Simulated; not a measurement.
# AlCl3 (aluminium trichloride (monomer)): wB97X/6-311+G(d,p)

Aim: the energy change on altering one bond length of AlCl3 (aluminium trichloride (monomer)) at wB97X/6-311+G**, from 2 runs. 

The results are computed with an electronic-structure code.

36 further runs of the same task are left out: 36 set aside as unsound or not needed.

**Experimental background.**

The AlCl₃ monomer is a planar molecule of D₃h symmetry, in which three equivalent polar Al–Cl bonds surround an aluminium atom that is short of an electron pair and therefore readily forms the chlorine-bridged dimer Al₂Cl₆.

For the length of these bonds, one reference work gives 2.063 Å from gas electron diffraction [5] and another gives 206.8 pm (2.068 Å) [4], a difference of 0.005 Å. The electron-diffraction distance is averaged over thermal vibration and so exceeds the equilibrium distance of a static calculation, by roughly 0.01 Å.

The valence orbitals appear in the gas-phase photoelectron spectrum, for which a reference work lists six bands. The first four, at 12.01, 12.47, 12.73 and 13.33 eV, are assigned to chlorine π orbitals, and the last two, at 14.04 and 15.97 eV, to σ-bonding orbitals [3]. This count matches the symmetry: in D₃h the six chlorine π orbitals form four levels, two of them doubly degenerate, and the three σ-bonding orbitals form two levels, one of them doubly degenerate. The π bands span 1.32 eV, and the two σ bands lie 1.93 eV apart.

The enthalpy of formation of the gaseous monomer from the elements is given in compilations as −584.50 kJ/mol [1] and −583.2 kJ/mol [2], which differ by 1.3 kJ/mol. Both refer to one mole of AlCl₃ units as separate molecules, so the energy released on dimerisation is not included.

Sources

[1] a printed reference work, on thermochemical data of aluminium and boron compounds
[2] a printed reference work, on standard thermodynamic data of inorganic compounds
[3] a printed reference work, on photoelectron spectra of gaseous metal halides and oxides
[4] a printed reference work, on bond lengths and angles of period 3 molecules
[5] a printed reference work, on gas-phase structures of small inorganic molecules

The runs below aren't set against these values.

### Step 1. Starting point

AlCl3 has 4 atoms, charge 0, and is taken as a singlet. As SMILES, `Cl[Al](Cl)Cl`. The coordinates come from a PBE0-D4/def2-TZVP relaxation.

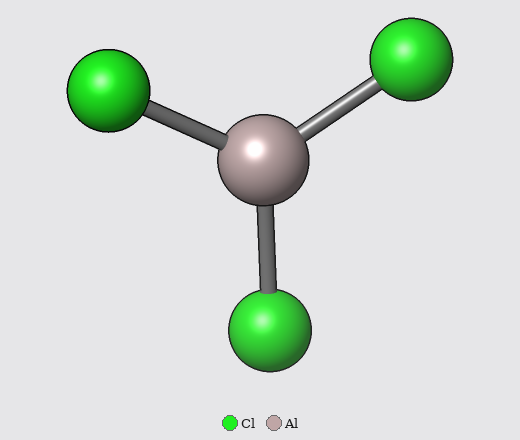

The structure, seen from a chosen angle (chlorine green, aluminium light grey).

### Step 2. A single-point energy at wB97X/6-311+G(d,p)

Contents of run.yaml:

```yaml
crystal:
  periodic: [false, false, false]
  atoms:
    - {symbol: Cl, position_ang: [-1.135050, -0.108440, 1.726210]}
    - {symbol: Al, position_ang: [0.000010, 0.000000, -0.000020]}
    - {symbol: Cl, position_ang: [1.741960, -1.104030, -0.163630]}
    - {symbol: Cl, position_ang: [-0.606920, 1.212480, -1.562570]}
basis:
  gaussian: {orbitals: 6-311+G_st__st_-spherical.json}
hamiltonian: {xc: {name: wB97X}}
accuracy: high
output: {orbitals: {seedname: orbitals}}
```

The basis set 6-311+G** is read from a file made from the Basis Set Exchange's data (not shown).

Launch:

```
$ dft run run.yaml --threads 1 --pin off --max-ram 3480MiB --events-out events.jsonl --progress --plain --runs-dir runs
```

The program printed:

```text
Warning: RAYON_NUM_THREADS=1 ignored (pool sized by the plan → 1); use --threads N
Functional definition: wB97X
  name "wB97X"
  parameter omega = 0.3/bohr
  parameter cx = 0.157706
  parameter cx1 = 0.726479
  parameter cx2 = 1.04760
  parameter cx3 = -5.70635
  parameter cx4 = 13.2794
  parameter css1 = -4.33879
  parameter css2 = 18.2308
  parameter css3 = -31.7430
  parameter css4 = 17.2901
  parameter cos1 = 2.37031
  parameter cos2 = -11.3995
  parameter cos3 = 6.58405
  parameter cos4 = -3.78132
  exchange = spin_sum(e_x_unif_sr(omega)*poly(b97_u_x, 1 - cx, cx1, cx2, cx3, cx4)) + cx*exact_x_sr(omega)
      + exact_x_lr(omega)
  correlation = spin_sum(e_c_pw_same_spin*poly(b97_u_same, 1, css1, css2, css3, css4))
      + integral(e_c_pw_opposite_spin*poly(b97_u_opposite, 1, cos1, cos2, cos3, cos4))
1868 factors; integrals over basis functions are off by at most 2.4e-8 eV
452 factors; integrals over basis functions are off by at most 1.2e-9 eV
mean field evaluation 1: about -44169.9452 eV, gradient 2.1e1 eV
mean field evaluation 2: about -44170.7879 eV, gradient 1.5e1 eV
mean field evaluation 4: about -44171.2368 eV, gradient 1.1e0 eV
mean field evaluation 8: about -44171.3007 eV, gradient 1.7e-2 eV
mean field evaluation 16: about -44171.3007 eV, gradient 2.8e-6 eV
mean field -44171.30066676 eV, -1623.2653591205 hartree, gradient 2.9e-8 eV, S^2 0.000000; 0 other end points of the search recorded, 0 dependent functions left out
reference -44171.30066184 eV, -1623.2653589399 hartree; 32, 32 occupied and 88, 88 virtual orbitals, 1868 factors
Total energy: -44171.30066184 eV, -1623.2653589399 hartree
```

Wall time 51 s (1 thread of Arm Neoverse V2, shared host); peak memory 0.65 GiB.

### Step 3. The distorted shape at the same level

Contents of input.yaml:

```yaml
crystal:
  periodic: [false, false, false]
  atoms:
    - {symbol: Cl, position_ang: [-1.305289, -0.124704, 1.985115]}
    - {symbol: Al, position_ang: [0.000010, 0.000000, -0.000020]}
    - {symbol: Cl, position_ang: [1.741960, -1.104030, -0.163630]}
    - {symbol: Cl, position_ang: [-0.606920, 1.212480, -1.562570]}
basis:
  gaussian:
    orbitals: 6-311+G_st__st_-spherical.json
hamiltonian:
  xc: {name: wB97X}
accuracy: high
output:
  orbitals: {seedname: orbitals}
```

The basis set 6-311+G** is read from a file made from the Basis Set Exchange's data (not shown).

Launch:

```
$ dft run input.yaml --threads 1 --pin off --max-ram 3480MiB --events-out events.jsonl --progress --plain --runs-dir runs
```

The program printed (excerpt; [...] marks lines left out):

```text
Warning: RAYON_NUM_THREADS=1 ignored (pool sized by the plan → 1); use --threads N
Functional definition: wB97X
  name "wB97X"
[...]
      + exact_x_lr(omega)
[...]
      + integral(e_c_pw_opposite_spin*poly(b97_u_opposite, 1, cos1, cos2, cos3, cos4))
1866 factors; integrals over basis functions are off by at most 1.6e-8 eV
460 factors; integrals over basis functions are off by at most 1.2e-9 eV
[...]
mean field -44170.71927775 eV, -1623.2439934686 hartree, gradient 8.6e-8 eV, S^2 0.000000; 0 other end points of the search recorded, 0 dependent functions left out
reference -44170.71927286 eV, -1623.2439932888 hartree; 32, 32 occupied and 88, 88 virtual orbitals, 1866 factors
Total energy: -44170.71927286 eV, -1623.2439932888 hartree
```

It took 50 s on 1 thread of Arm Neoverse V2, shared host; peak memory 0.65 GiB.

### Step 4. What came out

At wB97X/6-311+G**:

```
                                                           quantity           value
                                          first shape: total energy  -1623.26536 Eh
                                           first shape: HOMO energy       -11.90 eV
                                           first shape: LUMO energy         0.20 eV
                                         first shape: HOMO–LUMO gap        12.09 eV
                                      distorted shape: total energy  -1623.24399 Eh
                                       distorted shape: HOMO energy       -11.60 eV
                                       distorted shape: LUMO energy        -0.53 eV
                                     distorted shape: HOMO–LUMO gap        11.07 eV
energy change with the Cl1–Al2 bond stretched from 2.069 to 2.379 Å        0.581 eV
```

What this shows: With the Cl1–Al2 bond stretched from 2.069 to 2.379 Å the energy rises by 0.58 eV (13.4 kcal/mol). The first shape isn't relaxed at this level, so the change isn't measured from a minimum.
